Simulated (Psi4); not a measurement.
**CAM-B3LYP/def2-SVP (core potential) run of SnCl4 (SMILES [Cl][Sn]([Cl])([Cl])[Cl])**

Aim: the energy change on altering one bond length of SnCl4 at CAM-B3LYP/def2-SVP (core potential), from 2 runs. 

The calculation is run with Psi4 1.11.

1 further run of the same task is left out (it didn't finish).

**Experimental background.**

Photoelectron spectroscopy of the gas gives a vertical ionisation energy of 12.13 ± 0.02 eV for the 1t₁ orbital, which is a chlorine lone-pair level by symmetry, and an adiabatic value of 11.88 ± 0.05 eV [1]. The vertical energies of the deeper 2t₂ and 2a₁ orbitals are 14.29 ± 0.01 and 17.36 ± 0.05 eV [1]. The vertical values correspond to a cation held at the geometry of the neutral molecule, the adiabatic one to a relaxed cation.

Vibrational spectroscopy of the gas places the symmetric stretch ν₁ (A₁) at 369.1 cm⁻¹ and the antisymmetric stretch ν₃ (F₂) at 408.2 cm⁻¹, with the bends ν₂ (E) at 95.2 cm⁻¹ and ν₄ (F₂) at 126.1 cm⁻¹ [4]. Anharmonicity puts observed stretching fundamentals slightly below harmonic wavenumbers. The choice of chlorine isotope matters more: only chlorine moves in ν₁, so replacing all ³⁵Cl by ³⁷Cl lowers it by about 10 cm⁻¹.

Gas-phase structural work gives an Sn–Cl bond length of 2.281 Å [2], which fixes the whole geometry of the tetrahedral molecule. Vibrational averaging tends to make a measured bond length slightly longer than the equilibrium distance found by minimising the energy.

Compiled thermochemistry gives a standard enthalpy of formation from the elements of −471.5 kJ/mol [3]. This refers to the gaseous molecule and not to the liquid, the usual form of the compound at room temperature, whose enthalpy of formation is more negative.

Sources

[1] a printed reference work, on photoelectron ionization energies of small inorganic molecules
[2] a printed reference work, on bond lengths and angles of gas-phase molecules
[3] a printed reference work, on standard thermochemical data of inorganic compounds
[4] a printed reference work, on vibrational frequencies of tetrahedral halogeno compounds

The runs below aren't set against these values.

## Step 1: The molecule

The species is SnCl4 (5 atoms), meant as a singlet with charge 0. As SMILES, `[Cl][Sn]([Cl])([Cl])[Cl]`. The coordinates come from a PBE0-D4/def2-TZVP relaxation.

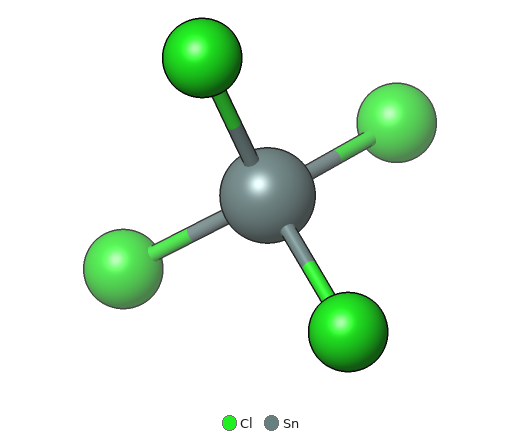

Viewed from a chosen angle; chlorine green, tin teal.

## Step 2: Energy and forces at CAM-B3LYP/def2-SVP (core potential)

calc.in

```
memory 2200 mb

molecule {
  0 1
  Cl    -1.096620    -0.161700     2.000940
  Sn    -0.000010     0.000000    -0.000030
  Cl     1.898840    -1.273760     0.066050
  Cl    -1.361990    -0.748170    -1.678550
  Cl     0.559780     2.183620    -0.388420
  units angstrom
  symmetry c1
}

set {
  basis                def2-SVP
  puream               true
  e_convergence        1e-09
  d_convergence        1e-08
  scf_type             pk
  dft_radial_points    99
  dft_spherical_points 590
}

e_tot, wfn = gradient("cam-b3lyp", return_wfn=True)
```

Launch:

```console
psi4 -i calc.in -o calc.out -n 1
```

calc.out:

```text
Psi4 1.11 release

gradient() will perform analytic gradient computation.

   => Loading Basis Set <=

    Name: DEF2-SVP
    Role: ORBITAL
    Keyword: BASIS

    !!!  WARNING: ECP capability is in beta. Please check occupations closely.  !!!

         ---------------------------------------------------------
                                   SCF
                              RKS Reference
                        1 Threads,   2098 MiB Core
         ---------------------------------------------------------

  ==> Geometry <==

    Molecular point group: c1
    Full point group: C1

    Geometry (in Angstrom), charge = 0, multiplicity = 1:

       Center              X                  Y                   Z               Mass
    ------------   -----------------  -----------------  -----------------  -----------------
         CL          -1.096616730536    -0.161698653893     2.000951154499    34.968852682000
         SN          -0.000006730536     0.000001346107    -0.000018845501   119.902201630000
         CL           1.898843269464    -1.273758653893     0.066061154499    34.968852682000
         CL          -1.361986730536    -0.748168653893    -1.678538845501    34.968852682000
         CL           0.559783269464     2.183621346107    -0.388408845501    34.968852682000

  Running in c1 symmetry.

  Rotational constants: A =      0.03455  B =      0.03455  C =      0.03455 [cm^-1]
  Rotational constants: A =   1035.78294  B =   1035.77697  C =   1035.76596 [MHz]
  Nuclear repulsion =  591.733398551291884

  Charge       = 0
  Multiplicity = 1
  Electrons    = 90
  Nalpha       = 45
  Nbeta        = 45

  ==> Algorithm <==

  SCF Algorithm Type is PK.
  DIIS enabled.
  MOM disabled.
  Fractional occupation disabled.
  Guess Type is SAD.
  Energy threshold   = 1.00e-09
  Density threshold  = 1.00e-08
  Integral threshold = 1.00e-12

  ==> Primary Basis <==

  Basis Set: DEF2-SVP
    Blend: DEF2-SVP
    Number of shells: 42
    Number of basis functions: 98
    Number of Cartesian functions: 104
    Spherical Harmonics?: true
    Max angular momentum: 2

  Core potential: DEF2-SVP
    Number of shells: 4
    Number of ECP primitives: 18
    Number of ECP core electrons: 28
    Max angular momentum: 3

  ==> DFT Potential <==

   => LibXC <=

    Version 7.1.2

   => Composite Functional: CAM-B3LYP <=

    CAM-B3LYP Hyb-GGA Exchange-Correlation Functional

    Deriv               =              1
    GGA                 =           TRUE
    Meta                =          FALSE

    Exchange Hybrid     =           TRUE
    MP2 Hybrid          =          FALSE

   => Exchange Functionals <=

    0.3500         Becke 88 [omega = 0.3300]
    0.4600   Short-range recipe for B88 functional - erf [omega = 0.3300]

   => Exact (HF) Exchange <=

    0.4600            HF,LR [omega = 0.3300]
    0.1900               HF

   => Correlation Functionals <=

    0.1900   Vosko, Wilk & Nusair (VWN5)
    0.8100   Lee, Yang & Parr

   => LibXC Density Thresholds  <==

    XC_HYB_GGA_XC_CAM_B3LYP:  1.00E-14

   => Molecular Quadrature <=

    Radial Scheme          =       TREUTLER
    Pruning Scheme         =           NONE
    Nuclear Scheme         =       TREUTLER

    Blocking Scheme        =         OCTREE
    BS radius alpha        =              1
    Pruning alpha          =              1
    Radial Points          =             99
    Spherical Points       =            590
    Total Points           =         271179
    Total Blocks           =           2139
    Max Points             =            256
    Max Functions          =             86
    Weights Tolerance      =       1.00E-15

  ==> Integral Setup <==

  Using in-core PK algorithm.
   Calculation information:
      Number of atoms:                   5
      Number of AO shells:              42
      Number of primitives:             95
      Number of atomic orbitals:       104
      Number of basis functions:        98

      Integral cutoff                 1.00e-12
      Number of threads:                 1

  Performing in-core PK
  Using 35305578 doubles for integral storage.
  We computed 288554 shell quartets total.
  Whereas there are 408156 unique shell quartets.

  Computing range-separated integrals for PK
  We computed 288554 wK shell quartets total.
  Whereas there are 408156 wK unique shell quartets.

  ==> DiskJK: Disk-Based J/K Matrices <==

    J tasked:                  Yes
    K tasked:                  Yes
    wK tasked:                 Yes
    Omega:               3.300E-01
    Memory [MiB]:             1100
    Schwarz Cutoff:          1E-12

  Cached 100.0% of DFT collocation blocks in 0.462 [GiB].

  Minimum eigenvalue in the overlap matrix is 2.4392499122E-02.
  Reciprocal condition number of the overlap matrix is 7.0904979421E-03.
    Using symmetric orthogonalization.

  ==> Pre-Iterations <==

  SCF Guess: Superposition of Atomic Densities via on-the-fly atomic UHF (no occupation information).

   -------------------------
    Irrep   Nso     Nmo
   -------------------------
     A         98      98
   -------------------------
    Total      98      98
   -------------------------

  ==> Iterations <==

                        Total Energy        Delta E     RMS |[F,P]|

   @RKS iter SAD: -2053.40489793072538   -2.05340e+03   0.00000e+00
   @RKS iter   1: -2054.65687253512988   -1.25197e+00   3.56342e-03 DIIS/ADIIS
   @RKS iter   2: -2054.69336827326106   -3.64957e-02   2.30351e-03 DIIS/ADIIS
   @RKS iter   3: -2054.71659056516364   -2.32223e-02   4.74068e-04 DIIS/ADIIS
   @RKS iter   4: -2054.71761504996539   -1.02448e-03   7.83626e-05 DIIS
   @RKS iter   5: -2054.71765377245038   -3.87225e-05   1.43549e-05 DIIS
   @RKS iter   6: -2054.71765517066433   -1.39821e-06   2.82458e-06 DIIS
   @RKS iter   7: -2054.71765522234955   -5.16852e-08   1.00642e-06 DIIS
   @RKS iter   8: -2054.71765522950091   -7.15136e-09   1.87984e-07 DIIS
   @RKS iter   9: -2054.71765522987971   -3.78805e-10   1.88706e-08 DIIS
   @RKS iter  10: -2054.71765522988426   -4.54747e-12   3.39564e-09 DIIS
  Energy and wave function converged.

  ==> Post-Iterations <==

   Electrons on quadrature grid:
      Ntotal   =   90.0000010417 ; deviation = 1.042e-06

    Orbital Energies [Eh]
    ---------------------

    Doubly Occupied:

       1A   -101.597483     2A   -101.597413     3A   -101.597408
       4A   -101.597404     5A     -9.552272     6A     -9.552229
       7A     -9.552223     8A     -9.552220     9A     -7.320785
      10A     -7.320771    11A     -7.320766    12A     -7.320761
      13A     -7.312970    14A     -7.312968    15A     -7.312964
      16A     -7.312949    17A     -7.312948    18A     -7.312944
      19A     -7.312941    20A     -7.312939    21A     -5.279939
      22A     -3.623064    23A     -3.623064    24A     -3.623064
      25A     -1.208012    26A     -1.208010    27A     -1.208009
      28A     -1.200508    29A     -1.200508    30A     -0.944017
      31A     -0.906582    32A     -0.906574    33A     -0.906569
      34A     -0.609596    35A     -0.480847    36A     -0.480843
      37A     -0.480840    38A     -0.419386    39A     -0.419386
      40A     -0.411650    41A     -0.411650    42A     -0.411650
      43A     -0.400530    44A     -0.400528    45A     -0.400525

    Virtual:

      46A     -0.071620    47A      0.049151    48A      0.049154
      49A      0.049161    50A      0.152307    51A      0.228268
      52A      0.228268    53A      0.228270    54A      0.325616
      55A      0.325616    56A      0.456369    57A      0.456371
      58A      0.456375    59A      0.631492    60A      0.631493
      61A      0.631493    62A      0.705392    63A      0.797385
      64A      0.797388    65A      0.797392    66A      0.823013
      67A      0.823015    68A      0.823018    69A      0.824246
      70A      0.824246    71A      0.826312    72A      0.826314
      73A      0.826317    74A      0.842725    75A      0.842725
      76A      0.842725    77A      0.848669    78A      0.863902
      79A      0.863903    80A      0.953699    81A      0.953701
      82A      0.953702    83A      0.961461    84A      0.961464
      85A      0.961468    86A      1.101466    87A      1.101470
      88A      1.101473    89A      1.107077    90A      1.107079
      91A      1.316570    92A      1.337319    93A      1.337322
      94A      1.337327    95A     15.088676    96A     15.088716
      97A     15.088799    98A     51.617557

    Final Occupation by Irrep:
              A
    DOCC [    45 ]
    NA   [    45 ]
    NB   [    45 ]

  @RKS Final Energy: -2054.71765522988426

   => Energetics <=

    Nuclear Repulsion Energy =            591.7333985512918844
    One-Electron Energy =               -4097.1103459090454635
    Two-Electron Energy =                1550.4441379593754391
    DFT Exchange-Correlation Energy =     -99.7848458315060043
    Empirical Dispersion Energy =           0.0000000000000000
    VV10 Nonlocal Energy =                  0.0000000000000000
    Total Energy =                      -2054.7176552298842580

Computation Completed

Properties will be evaluated at   0.000000,   0.000000,   0.000000 [a0]

Properties computed using the SCF density matrix

 Multipole Moments:

 ------------------------------------------------------------------------------------
     Multipole            Electronic (a.u.)      Nuclear  (a.u.)        Total (a.u.)
 ------------------------------------------------------------------------------------

 L = 1.  Multiply by 2.5417464519 to convert [e a0] to [Debye]
 Dipole X            :         -0.0005136            0.0004616           -0.0000520
 Dipole Y            :          0.0000935           -0.0000923            0.0000012
 Dipole Z            :         -0.0014588            0.0012924           -0.0001665
 Magnitude           :                                                    0.0001744

 ------------------------------------------------------------------------------------

	total time  =          8 seconds =       0.13 minutes

         ------------------------------------------------------------
                                   SCF GRAD
         ------------------------------------------------------------

  ==> Geometry <==

    Molecular point group: c1
    Full point group: C1

    Geometry (in Angstrom), charge = 0, multiplicity = 1:

       Center              X                  Y                   Z               Mass
    ------------   -----------------  -----------------  -----------------  -----------------
         CL          -1.096616730536    -0.161698653893     2.000951154499    34.968852682000
         SN          -0.000006730536     0.000001346107    -0.000018845501   119.902201630000
         CL           1.898843269464    -1.273758653893     0.066061154499    34.968852682000
         CL          -1.361986730536    -0.748168653893    -1.678538845501    34.968852682000
         CL           0.559783269464     2.183621346107    -0.388408845501    34.968852682000

  Nuclear repulsion =  591.733398551291884

  ==> Basis Set <==

  Basis Set: DEF2-SVP
    Blend: DEF2-SVP
    Number of shells: 42
    Number of basis functions: 98
    Number of Cartesian functions: 104
    Spherical Harmonics?: true
    Max angular momentum: 2

  Core potential: DEF2-SVP
    Number of shells: 4
    Number of ECP primitives: 18
    Number of ECP core electrons: 28
    Max angular momentum: 3

  ==> DirectJKGrad: Integral-Direct SCF Gradients <==

    Gradient:                    1
    J tasked:                  Yes
    K tasked:                  Yes
    wK tasked:                 Yes
    Omega:               3.300E-01
    Integrals threads:           1
    Schwarz Cutoff:          1E-12

  ==> DFT Potential <==

   => LibXC <=

    Version 7.1.2

   => Composite Functional: CAM-B3LYP <=

    CAM-B3LYP Hyb-GGA Exchange-Correlation Functional

    Deriv               =              1
    GGA                 =           TRUE
    Meta                =          FALSE

    Exchange Hybrid     =           TRUE
    MP2 Hybrid          =          FALSE

   => Exchange Functionals <=

    0.3500         Becke 88 [omega = 0.3300]
    0.4600   Short-range recipe for B88 functional - erf [omega = 0.3300]

   => Exact (HF) Exchange <=

    0.4600            HF,LR [omega = 0.3300]
    0.1900               HF

   => Correlation Functionals <=

    0.1900   Vosko, Wilk & Nusair (VWN5)
    0.8100   Lee, Yang & Parr

   => LibXC Density Thresholds  <==

    XC_HYB_GGA_XC_CAM_B3LYP:  1.00E-14

   => Molecular Quadrature <=

    Radial Scheme          =       TREUTLER
    Pruning Scheme         =           NONE
    Nuclear Scheme         =       TREUTLER

    Blocking Scheme        =         OCTREE
    BS radius alpha        =              1
    Pruning alpha          =              1
    Radial Points          =             99
    Spherical Points       =            590
    Total Points           =         271179
    Total Blocks           =           2139
    Max Points             =            256
    Max Functions          =             86
    Weights Tolerance      =       1.00E-15

  -Total Gradient:
     Atom            X                  Y                   Z
    ------   -----------------  -----------------  -----------------
       1        0.004490627108     0.000662710555    -0.008206398234
       2       -0.000007827862     0.000001834161    -0.000028908400
       3       -0.007799849782     0.005215138747    -0.000255603060
       4        0.005603280392     0.003081140761     0.006901982670
       5       -0.002287062453    -0.008969130538     0.001600804442

	total time  =          9 seconds =       0.15 minutes

    Psi4 run time: 0:00:16.44
```

It took 17 s on 1 thread of Intel Xeon 6975P-C (Granite Rapids), shared host; peak memory 0.96 GiB.

(Part 1 of 2 ends here.)
